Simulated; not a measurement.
# PbF2 (fluorite): from the first guess to the electronic structure

Aim: bring PbF2 (fluorite) to zero pressure, then compute its bands, density of states and charges.

Method: DFT PBE with spin–orbit coupling, plane waves, PAW (the target; the first runs use scalar-relativistic PBE).

1 further run of the same task is left out (set aside as unsound or not needed).

**What was measured.**

A printed reference work, textbook reports, for a bulk crystal of PbF2: lattice constant a 5.94 Å.

How close the calculation comes is told below.

## 1. The structure to begin with

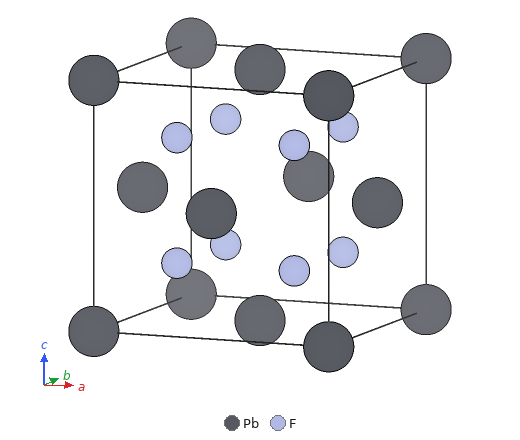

The starting structure, seen slightly off an axis (lead dark grey, fluorine light blue). Atoms on the faces are drawn again on the opposite ones. The cell drawn here is the conventional one.

Coordinates:

```
CELL_PARAMETERS angstrom
0.00000 2.97972 2.97972
2.97972 0.00000 2.97972
2.97972 2.97972 0.00000
ATOMIC_POSITIONS crystal
Pb 0.00000 0.00000 0.00000
F 0.25000 0.25000 0.25000
F 0.75000 0.75000 0.75000
```

## 2. The first run (PBE, 6×6×6 mesh)

Input file input.yaml:

```yaml
crystal:
  lattice:
    - [0.0, 2.9797152037, 2.9797152037]
    - [2.9797152037, 0.0, 2.9797152037]
    - [2.9797152037, 2.9797152037, 0.0]
  atoms:
    - { symbol: Pb, position: [0.0, 0.0, 0.0] }
    - { symbol: F, position: [0.25, 0.25, 0.25] }
    - { symbol: F, position: [0.75, 0.75, 0.75] }
basis:
  ecutwfc: 420
  ecutrho_ratio: 4
kpoints:
  mp_grid: { grid: [6, 6, 6] }
hamiltonian:
  xc: pbe
scf:
  occupations: { method: gaussian, width: 0.05 }
output:
  forces: true
  stress: true
  eigenvalues: true
```

Command:

```sh
$ dft run input.yaml --threads 4 --pin off --max-ram 7168MiB --backend cpu --events-out ev --progress --plain --runs-dir out
```

The program printed:

```text
Warning: RAYON_NUM_THREADS=4 ignored (pool sized by the plan → 4); use --threads N
Engine: dft, aarch64-unknown-linux-gnu
Pseudopotentials: kind: paw
Pseudopotential: Pb, paw, valence charge 14, recommended cutoff 420 eV (normal), Pb.paw
Pseudopotential: F, paw, valence charge 7, recommended cutoff 420 eV (normal), F.paw
Functional definition: PBE
  parameter kappa = 0.804
  parameter beta = 0.06672455060314922
  exchange = pbe_x(kappa = kappa, mu = beta*pi^2/3)
  correlation = pbe_c(beta = beta)
Crystal: 3 atoms, lattice volume = 52.912 Å³
Basis set: ecut = 420 eV, 1037 PW (Γ), exchange–correlation on 60×60×60 points (8 copies of the dense FFT grid, shifted against one another)
Bands: 18, of which v1, the nominal top of the filled ones, is band 14 counted from 1 (13 counted from 0)
Symmetry: 48 space group operations
Space group: Fm-3m (ITA 225), of the structure as read, at distance tolerance 3.8e-5 Å
k-points: 16 of 216
Non-local potential: Pb, projectors of the file, l = 0: 2, l = 1: 2, l = 2: 2, l = 3: 2
Non-local potential: F, projectors of the file, l = 0: 2, l = 1: 2, l = 2: 1
PAW form: soft (Blöchl's): semilocal exchange-correlation on the pseudo side does not see the compensation charge
PAW one-centre angular grid: Pb, 590 points (default); XC on 64 Gauss nodes
PAW one-centre angular grid: F, 110 points (default); XC on 64 Gauss nodes
Initial density: superposition of atomic densities (neutral atoms: chi_scale 0, normalization atom), corrected by the library's trained network
Initial wavefunctions: pseudopotential atomic-orbital guess
Functional: x = pbe(κ = 0.804, μ = 0.2195149727645171), c = pbe(β = 0.06672455060314922)
SCF iter   1: F=—  HF=-13524.707128 eV  |F-HF|=—  |Δ(HF+E_count)|=         —  Δρ=4.51e-4  dr2=4.28e-5  ethr=1.77e-3  ⟨swp⟩=5.9  Hψ=1439  notcnv=0
preconditioner: auto → none  [insulator: Δε(μ)=4.437 eV  Ē_g=17.081 eV  σ=0.050 eV  W_gap=1.00  n_scr=14 (ndim 8)  ℏωp=27.0 eV  f_vac=0.138  D(μ)=0.00/eV (n_scr^D=0)  ε∞_Penn≈3.5]
SCF iter   2: F=—  HF=-13524.706624 eV  |F-HF|=—  |Δ(HF+E_count)|=   5.03e-4  Δρ=3.82e-4  dr2=2.93e-5  ethr=1.53e-7  ⟨swp⟩=3.1  Hψ=799  notcnv=0
SCF iter   3: F=—  HF=-13524.706653 eV  |F-HF|=—  |Δ(HF+E_count)|=   2.89e-5  Δρ=1.83e-4  dr2=3.65e-6  ethr=1.05e-7  ⟨swp⟩=2.2  Hψ=419  notcnv=0
SCF iter   4: F=—  HF=-13524.706696 eV  |F-HF|=—  |Δ(HF+E_count)|=   4.33e-5  Δρ=7.04e-5  dr2=1.27e-6  ethr=1.30e-8  ⟨swp⟩=2.0  Hψ=500  notcnv=0
SCF iter   5: F=—  HF=-13524.706699 eV  |F-HF|=—  |Δ(HF+E_count)|=   2.78e-6  Δρ=2.68e-5  dr2=2.21e-7  ethr=4.54e-9  ⟨swp⟩=2.0  Hψ=511  notcnv=0
SCF iter   6: F=-13524.706699 eV  HF=-13524.706699 eV  |F-HF|=4.91e-9  |Δ(HF+E_count)|=   9.98e-8  Δρ=2.63e-6  dr2=9.31e-10  ethr=3.57e-10  ⟨swp⟩=5.0  Hψ=1225  notcnv=0
SCF 1 converged in 6 iterations: F = -13524.706699 eV  dr2 = 9.31e-10
SCF converged after 6 iterations
Free energy (F): -13524.706699 eV
Harris-Foulkes:  -13524.706699 eV  (|F-HF|=4.91e-9)
Internal energy: -13524.706699 eV  (E = F + TS)
E sigma→0 (E₀):  -13524.706699 eV
Fermi energy:    6.982790 eV
--- Per-component energies (eV) ---
  E_band       = -128.031781
  E_kinetic    = 698.079064
  E_local      = -2271.702931  (includes V_loc(G=0)·N_el)
  E_nonlocal   = 496.934272
  E_hartree    = 872.647732
  E_xc         = -381.663717
  E_vxc        = -338.157531  (∫ρ·V_xc dr)
  E_paw        = -10801.683186  (= ΣΔE_a)
  E_vpaw       = -458.484495  (= ΣTr[D̂ρ^β])
  E_aug_tail   = 0.004123  (compensation charges beyond the density's cutoff)
  E_ewald      = -2137.322056
  E_smearing   = -0.000000  (= −TS)
  E_closure    = -0.000000  (closes the sum)
  Σ components = -13524.706699   (vs F -13524.706699, Δ=0.00e0)
--- Forces (eV/Å), atoms counted from 1 ---
  atom   1  Pb    -0.00000000     0.00000000     0.00000000
  atom   2  F      0.00000000     0.00000000     0.00000000
  atom   3  F      0.00000000    -0.00000000     0.00000000
  max |Σ_I F_I| component: 9.25e-18 eV/Å
--- Stress (GPa, compression-positive) ---
        1.448499      -0.000000       0.000000
       -0.000000       1.448499      -0.000000
        0.000000       0.000000       1.448499
  P = ⅓ Tr σ = 1.4485 GPa (14.485 kbar)
--- Band table (eV; the first three rows and the last of 16) ---
  k-point 0: bands = ["-16.1908", "-15.6009", "-9.6451", "-9.6451", "-9.6451", "-9.5940", "-9.5940", "0.1503", "2.4036", "2.4036", "2.4036", "2.8957", "2.8957", "2.8957", "11.5410", "11.5410", "11.5410", "15.3846"]
  k-point 1: bands = ["-16.1414", "-15.6455", "-9.6359", "-9.6359", "-9.5943", "-9.5931", "-9.5931", "-0.2453", "2.2227", "2.3545", "2.3545", "2.8534", "2.8534", "3.5078", "10.7512", "11.7511", "11.7511", "16.7638"]
  k-point 2: bands = ["-16.0233", "-15.7507", "-9.6295", "-9.6295", "-9.5792", "-9.5792", "-9.4968", "-0.8243", "1.9899", "2.2582", "2.2582", "2.7688", "2.7688", "4.3810", "10.0021", "12.1801", "12.1801", "17.9298"]
  k-point 15: bands = ["-15.9000", "-15.8484", "-9.6175", "-9.5804", "-9.5635", "-9.5317", "-9.4644", "-1.5064", "1.2311", "1.7630", "2.7123", "3.2559", "3.3567", "4.7464", "10.0220", "11.6512", "12.3090", "14.6322"]
```

It took 0.35 s on 4 threads of Arm Neoverse V2, shared host; peak memory 0.31 GiB.

This gives: volume 17.637 Å³/atom, pressure 1.45 GPa, gap on the mesh 4.44 eV.

## 3. Next volume: 17.808 Å³/atom (PBE, 6×6×6 mesh)

input.yaml: that of step 2 with these lines changed.

```diff
@@ -2,5 +2,5 @@
   lattice:
-    - [0.0, 2.9797152037, 2.9797152037]
-    - [2.9797152037, 0.0, 2.9797152037]
-    - [2.9797152037, 2.9797152037, 0.0]
+    - [0.0, 2.9892758596, 2.9892758596]
+    - [2.9892758596, 0.0, 2.9892758596]
+    - [2.9892758596, 2.9892758596, 0.0]
   atoms:
```

Command:

```sh
$ dft run input.yaml --threads 4 --pin off --max-ram 7168MiB --backend cpu --events-out ev --progress --plain --runs-dir out
```

The program printed:

```text
Warning: RAYON_NUM_THREADS=4 ignored (pool sized by the plan → 4); use --threads N
[... 9 set-up lines as earlier in the session ...]
Crystal: 3 atoms, lattice volume = 53.423 Å³
Basis set: ecut = 420 eV, 1037 PW (Γ), exchange–correlation on 60×60×60 points (8 copies of the dense FFT grid, shifted against one another)
Bands: 18, of which v1, the nominal top of the filled ones, is band 14 counted from 1 (13 counted from 0)
[... 2 set-up lines as earlier in the session ...]
k-points: 16 of 216
[... 8 set-up lines as earlier in the session ...]
SCF iter   1: F=—  HF=-13524.711053 eV  |F-HF|=—  |Δ(HF+E_count)|=         —  Δρ=4.73e-4  dr2=5.28e-5  ethr=1.77e-3  ⟨swp⟩=6.0  Hψ=1460  notcnv=0
preconditioner: auto → none  [insulator: Δε(μ)=4.435 eV  Ē_g=17.028 eV  σ=0.050 eV  W_gap=1.00  n_scr=14 (ndim 8)  ℏωp=26.9 eV  f_vac=0.138  D(μ)=0.00/eV (n_scr^D=0)  ε∞_Penn≈3.5]
SCF iter   2: F=—  HF=-13524.710248 eV  |F-HF|=—  |Δ(HF+E_count)|=   8.04e-4  Δρ=4.44e-4  dr2=4.53e-5  ethr=1.89e-7  ⟨swp⟩=3.1  Hψ=772  notcnv=0
SCF iter   3: F=—  HF=-13524.710276 eV  |F-HF|=—  |Δ(HF+E_count)|=   2.73e-5  Δρ=1.81e-4  dr2=3.54e-6  ethr=1.62e-7  ⟨swp⟩=2.1  Hψ=400  notcnv=0
SCF iter   4: F=—  HF=-13524.710318 eV  |F-HF|=—  |Δ(HF+E_count)|=   4.24e-5  Δρ=7.55e-5  dr2=2.02e-6  ethr=1.26e-8  ⟨swp⟩=2.0  Hψ=512  notcnv=0
SCF iter   5: F=—  HF=-13524.710318 eV  |F-HF|=—  |Δ(HF+E_count)|=   4.72e-7  Δρ=2.65e-5  dr2=2.06e-7  ethr=7.20e-9  ⟨swp⟩=2.1  Hψ=492  notcnv=0
SCF iter   6: F=-13524.710318 eV  HF=-13524.710318 eV  |F-HF|=1.40e-9  |Δ(HF+E_count)|=   7.70e-8  Δρ=3.14e-6  dr2=1.93e-9  ethr=3.57e-10  ⟨swp⟩=5.0  Hψ=1208  notcnv=0
SCF 1 converged in 6 iterations: F = -13524.710318 eV  dr2 = 1.93e-9
SCF converged after 6 iterations
Free energy (F): -13524.710318 eV
Harris-Foulkes:  -13524.710318 eV  (|F-HF|=1.40e-9)
Internal energy: -13524.710318 eV  (E = F + TS)
E sigma→0 (E₀):  -13524.710318 eV
Fermi energy:    6.839319 eV
--- Per-component energies (eV) ---
  E_band       = -131.006045
  E_kinetic    = 697.739451
  E_local      = -2282.135242  (includes V_loc(G=0)·N_el)
  E_nonlocal   = 496.903436
  E_hartree    = 876.473515
  E_xc         = -381.547091
  E_vxc        = -337.998368  (∫ρ·V_xc dr)
  E_paw        = -10801.662284  (= ΣΔE_a)
  E_vpaw       = -458.466414  (= ΣTr[D̂ρ^β])
  E_aug_tail   = 0.004118  (compensation charges beyond the density's cutoff)
  E_ewald      = -2130.486220
  E_smearing   = -0.000000  (= −TS)
  E_closure    = -0.000000  (closes the sum)
  Σ components = -13524.710318   (vs F -13524.710318, Δ=0.00e0)
--- Forces (eV/Å), atoms counted from 1 ---
  atom   1  Pb    -0.00000000    -0.00000000    -0.00000000
  atom   2  F      0.00000000     0.00000000    -0.00000000
  atom   3  F      0.00000000     0.00000000    -0.00000000
  max |Σ_I F_I| component: 1.85e-17 eV/Å
--- Stress (GPa, compression-positive) ---
        0.760803      -0.000000       0.000000
       -0.000000       0.760803       0.000000
        0.000000       0.000000       0.760803
  P = ⅓ Tr σ = 0.7608 GPa (7.608 kbar)
--- Band table (eV; the first three rows and the last of 16) ---
  k-point 0: bands = ["-16.2593", "-15.6855", "-9.7806", "-9.7806", "-9.7806", "-9.7334", "-9.7334", "0.0081", "2.3202", "2.3202", "2.3202", "2.8100", "2.8100", "2.8100", "11.3851", "11.3851", "11.3851", "15.2139"]
  k-point 1: bands = ["-16.2112", "-15.7288", "-9.7719", "-9.7719", "-9.7324", "-9.7324", "-9.7320", "-0.3699", "2.1423", "2.2727", "2.2727", "2.7674", "2.7674", "3.4026", "10.6021", "11.5907", "11.5907", "16.5803"]
  k-point 2: bands = ["-16.0964", "-15.8311", "-9.7662", "-9.7662", "-9.7186", "-9.7186", "-9.6384", "-0.9300", "1.9151", "2.1800", "2.1800", "2.6828", "2.6828", "4.2523", "9.8574", "12.0099", "12.0099", "17.7502"]
  k-point 15: bands = ["-15.9767", "-15.9262", "-9.7557", "-9.7202", "-9.7026", "-9.6720", "-9.6072", "-1.5923", "1.1668", "1.6919", "2.6276", "3.1659", "3.2632", "4.6019", "9.8694", "11.4822", "12.1433", "14.4897"]
```

It took 0.35 s on 4 threads of Arm Neoverse V2, shared host; peak memory 0.3 GiB.

Result: volume 17.808 Å³/atom, pressure 0.76 GPa, mesh gap 4.44 eV.

## 4. Volume 18.007 Å³/atom (PBE, 6×6×6 mesh)

input.yaml: that of step 3 with these lines changed.

```diff
@@ -2,5 +2,5 @@
   lattice:
-    - [0.0, 2.9892758596, 2.9892758596]
-    - [2.9892758596, 0.0, 2.9892758596]
-    - [2.9892758596, 2.9892758596, 0.0]
+    - [0.0, 3.000396514, 3.000396514]
+    - [3.000396514, 0.0, 3.000396514]
+    - [3.000396514, 3.000396514, 0.0]
   atoms:
```

Command:

```sh
$ dft run input.yaml --threads 4 --pin off --max-ram 7168MiB --backend cpu --events-out ev --progress --plain --runs-dir out
```

The program printed:

```text
Warning: RAYON_NUM_THREADS=4 ignored (pool sized by the plan → 4); use --threads N
[... 9 set-up lines as earlier in the session ...]
Crystal: 3 atoms, lattice volume = 54.021 Å³
Basis set: ecut = 420 eV, 1067 PW (Γ), exchange–correlation on 60×60×60 points (8 copies of the dense FFT grid, shifted against one another)
Bands: 18, of which v1, the nominal top of the filled ones, is band 14 counted from 1 (13 counted from 0)
[... 2 set-up lines as earlier in the session ...]
k-points: 16 of 216
[... 8 set-up lines as earlier in the session ...]
SCF iter   1: F=—  HF=-13524.712726 eV  |F-HF|=—  |Δ(HF+E_count)|=         —  Δρ=4.91e-4  dr2=6.07e-5  ethr=1.77e-3  ⟨swp⟩=5.9  Hψ=1462  notcnv=0
preconditioner: auto → none  [insulator: Δε(μ)=4.427 eV  Ē_g=16.967 eV  σ=0.050 eV  W_gap=1.00  n_scr=14 (ndim 8)  ℏωp=26.7 eV  f_vac=0.138  D(μ)=0.00/eV (n_scr^D=0)  ε∞_Penn≈3.5]
SCF iter   2: F=—  HF=-13524.711780 eV  |F-HF|=—  |Δ(HF+E_count)|=   9.46e-4  Δρ=4.63e-4  dr2=5.32e-5  ethr=2.17e-7  ⟨swp⟩=3.2  Hψ=782  notcnv=0
SCF iter   3: F=—  HF=-13524.711802 eV  |F-HF|=—  |Δ(HF+E_count)|=   2.23e-5  Δρ=1.85e-4  dr2=4.02e-6  ethr=1.90e-7  ⟨swp⟩=2.2  Hψ=406  notcnv=0
SCF iter   4: F=—  HF=-13524.711844 eV  |F-HF|=—  |Δ(HF+E_count)|=   4.19e-5  Δρ=8.56e-5  dr2=2.40e-6  ethr=1.44e-8  ⟨swp⟩=2.0  Hψ=508  notcnv=0
SCF iter   5: F=—  HF=-13524.711844 eV  |F-HF|=—  |Δ(HF+E_count)|=   1.14e-7  Δρ=2.79e-5  dr2=2.50e-7  ethr=8.57e-9  ⟨swp⟩=2.1  Hψ=506  notcnv=0
SCF iter   6: F=-13524.711844 eV  HF=-13524.711844 eV  |F-HF|=4.87e-10  |Δ(HF+E_count)|=   9.59e-8  Δρ=3.47e-6  dr2=2.75e-9  ethr=3.57e-10  ⟨swp⟩=5.0  Hψ=1218  notcnv=0
SCF 1 converged in 6 iterations: F = -13524.711844 eV  dr2 = 2.75e-9
SCF converged after 6 iterations
Free energy (F): -13524.711844 eV
Harris-Foulkes:  -13524.711844 eV  (|F-HF|=4.87e-10)
Internal energy: -13524.711844 eV  (E = F + TS)
E sigma→0 (E₀):  -13524.711844 eV
Fermi energy:    6.677205 eV
--- Per-component energies (eV) ---
  E_band       = -134.420981
  E_kinetic    = 697.354013
  E_local      = -2294.207932  (includes V_loc(G=0)·N_el)
  E_nonlocal   = 496.869096
  E_hartree    = 880.911275
  E_xc         = -381.413995
  E_vxc        = -337.816651  (∫ρ·V_xc dr)
  E_paw        = -10801.638625  (= ΣΔE_a)
  E_vpaw       = -458.445967  (= ΣTr[D̂ρ^β])
  E_aug_tail   = 0.004120  (compensation charges beyond the density's cutoff)
  E_ewald      = -2122.589796
  E_smearing   = -0.000000  (= −TS)
  E_closure    = 0.000000  (closes the sum)
  Σ components = -13524.711844   (vs F -13524.711844, Δ=0.00e0)
--- Forces (eV/Å), atoms counted from 1 ---
  atom   1  Pb    -0.00000000     0.00000000     0.00000000
  atom   2  F      0.00000000     0.00000000    -0.00000000
  atom   3  F      0.00000000     0.00000000    -0.00000000
  max |Σ_I F_I| component: 2.31e-17 eV/Å
--- Stress (GPa, compression-positive) ---
        0.000579       0.000000       0.000000
        0.000000       0.000579       0.000000
       -0.000000       0.000000       0.000579
  P = ⅓ Tr σ = 0.0006 GPa (0.006 kbar)
--- Band table (eV; the first three rows and the last of 16) ---
  k-point 0: bands = ["-16.3380", "-15.7824", "-9.9369", "-9.9369", "-9.9369", "-9.8937", "-9.8937", "-0.1550", "2.2250", "2.2250", "2.2250", "2.7111", "2.7111", "2.7111", "11.2058", "11.2058", "11.2058", "15.0178"]
  k-point 1: bands = ["-16.2915", "-15.8243", "-9.9286", "-9.9286", "-9.8927", "-9.8927", "-9.8905", "-0.5135", "2.0504", "2.1792", "2.1792", "2.6690", "2.6690", "3.2823", "10.4307", "11.4062", "11.4062", "16.3695"]
  k-point 2: bands = ["-16.1803", "-15.9233", "-9.9238", "-9.9238", "-9.8790", "-9.8790", "-9.8012", "-1.0521", "1.8294", "2.0903", "2.0903", "2.5845", "2.5845", "4.1054", "9.6909", "11.8143", "11.8143", "17.5436"]
  k-point 15: bands = ["-16.0646", "-16.0154", "-9.9147", "-9.8811", "-9.8627", "-9.8334", "-9.7715", "-1.6917", "1.0931", "1.6100", "2.5309", "3.0628", "3.1560", "4.4370", "9.6944", "11.2880", "11.9524", "14.3268"]
```

Wall time 0.36 s (4 threads of Arm Neoverse V2, shared host); peak memory 0.31 GiB.

Result: volume 18.007 Å³/atom, pressure 0.00 GPa, gap on the mesh 4.43 eV.

## 5. First run at PBE+SOC

input.yaml: that of step 4 with these lines changed.

```diff
@@ -13,3 +13,3 @@
 kpoints:
-  mp_grid: { grid: [6, 6, 6] }
+  mp_grid: { grid: [8, 8, 8] }
 hamiltonian:
@@ -22 +22,5 @@
   eigenvalues: true
+  populations: true
+magnetization:
+  noncollinear: true
+  spin_orbit: true
```

Command:

```sh
$ dft run input.yaml --threads 4 --pin off --max-ram 7168MiB --backend cpu --events-out ev --progress --plain --runs-dir out
```

The program printed (excerpt; [...] marks lines left out):

```text
Warning: RAYON_NUM_THREADS=4 ignored (pool sized by the plan → 4); use --threads N
[...]
Pseudopotentials: kind: paw_fr
Pseudopotential: Pb, paw_fr, valence charge 14, recommended cutoff 420 eV (normal), Pb.paw#standard-fr
Pseudopotential: F, paw_fr, valence charge 7, recommended cutoff 420 eV (normal), F.paw#standard-fr
[... 1 set-up line as earlier in the session ...]
[...]
non-collinear run that drives no moment, with spin-orbit: no starting moment large enough to seed its density (crystal.atoms[].spin), no starting occupations that ask for one, no magnetisation constraint and no magnetic field, so the semilocal B_xc is pinned to zero
Crystal: 3 atoms, lattice volume = 54.021 Å³
Basis set: ecut = 420 eV, 1067 PW (Γ), exchange–correlation on 60×60×60 points (8 copies of the dense FFT grid, shifted against one another)
Bands: 36, of which v1, the nominal top of the filled ones, is band 28 counted from 1 (27 counted from 0)
[...]
Absolute magnetization: 0.0000 μB (∫|m|)
  site 0: m = (+0.0000, +0.0000, +0.0000) μB, |m| = 0.0000 μB  (R = 1.07 Å)
  site 1: m = (+0.0000, +0.0000, +0.0000) μB, |m| = 0.0000 μB  (R = 1.07 Å)
  site 2: m = (+0.0000, +0.0000, +0.0000) μB, |m| = 0.0000 μB  (R = 1.07 Å)
Free energy (F): -13563.039331 eV
[...]
E sigma→0 (E₀):  -13563.039331 eV
Fermi energy:    6.474171 eV
[...]
--- Forces (eV/Å), atoms counted from 1 ---
  atom   1  Pb    -0.00000000     0.00000000     0.00000000
  atom   2  F     -0.00000000     0.00000000     0.00000000
  atom   3  F      0.00000000    -0.00000000     0.00000000
[...]
--- Stress (GPa, compression-positive) ---
       -0.094532       0.000000      -0.000000
        0.000000      -0.094532       0.000000
       -0.000000      -0.000000      -0.094532
  P = ⅓ Tr σ = -0.0945 GPa (-0.945 kbar)
--- Band table (eV; the first three rows and the last of 29) ---
[...]
--- Löwdin populations: 3 sites ---
  site symbol       q [e]
     0     Pb     12.8471
     1      F      7.5383
     2      F      7.5383
  spilling = 0.002726 (of n_electrons = 28.000000)
```

It took 2.9 s on 4 threads of Arm Neoverse V2, shared host; peak memory 0.53 GiB.

This gives: volume 18.007 Å³/atom, pressure -0.09 GPa, mesh gap 4.04 eV.

## 6. Stepping to 17.935 Å³/atom

input.yaml: that of step 5 with these lines changed.

```diff
@@ -2,5 +2,5 @@
   lattice:
-    - [0.0, 3.000396514, 3.000396514]
-    - [3.000396514, 0.0, 3.000396514]
-    - [3.000396514, 3.000396514, 0.0]
+    - [0.0, 2.9963906394, 2.9963906394]
+    - [2.9963906394, 0.0, 2.9963906394]
+    - [2.9963906394, 2.9963906394, 0.0]
   atoms:
```

Command:

```sh
$ dft run input.yaml --threads 4 --pin off --max-ram 7168MiB --backend cpu --events-out ev --progress --plain --runs-dir out
```

The program printed (excerpt; [...] marks lines left out):

```text
Warning: RAYON_NUM_THREADS=4 ignored (pool sized by the plan → 4); use --threads N
[...]
[... 4 set-up lines as earlier in the session ...]
[...]
non-collinear run that drives no moment, with spin-orbit: no starting moment large enough to seed its density (crystal.atoms[].spin), no starting occupations that ask for one, no magnetisation constraint and no magnetic field, so the semilocal B_xc is pinned to zero
Crystal: 3 atoms, lattice volume = 53.805 Å³
Basis set: ecut = 420 eV, 1067 PW (Γ), exchange–correlation on 60×60×60 points (8 copies of the dense FFT grid, shifted against one another)
Bands: 36, of which v1, the nominal top of the filled ones, is band 28 counted from 1 (27 counted from 0)
[...]
Absolute magnetization: 0.0000 μB (∫|m|)
  site 0: m = (+0.0000, +0.0000, +0.0000) μB, |m| = 0.0000 μB  (R = 1.07 Å)
  site 1: m = (+0.0000, +0.0000, +0.0000) μB, |m| = 0.0000 μB  (R = 1.07 Å)
  site 2: m = (+0.0000, +0.0000, +0.0000) μB, |m| = 0.0000 μB  (R = 1.07 Å)
Free energy (F): -13563.039244 eV
[...]
E sigma→0 (E₀):  -13563.039244 eV
Fermi energy:    6.533885 eV
[...]
--- Forces (eV/Å), atoms counted from 1 ---
  atom   1  Pb    -0.00000000    -0.00000000     0.00000000
  atom   2  F     -0.00000000    -0.00000000     0.00000000
  atom   3  F     -0.00000000     0.00000000    -0.00000000
[...]
--- Stress (GPa, compression-positive) ---
        0.172552       0.000000       0.000000
       -0.000000       0.172552      -0.000000
       -0.000000       0.000000       0.172552
  P = ⅓ Tr σ = 0.1726 GPa (1.726 kbar)
--- Band table (eV; the first three rows and the last of 29) ---
[...]
--- Löwdin populations: 3 sites ---
  site symbol       q [e]
     0     Pb     12.8481
     1      F      7.5377
     2      F      7.5377
  spilling = 0.002730 (of n_electrons = 28.000000)
```

It took 2.9 s on 4 threads of Arm Neoverse V2, shared host; peak memory 0.54 GiB.

This gives: volume 17.935 Å³/atom, pressure 0.17 GPa, mesh gap 4.04 eV.

[end of part 1 of 2]
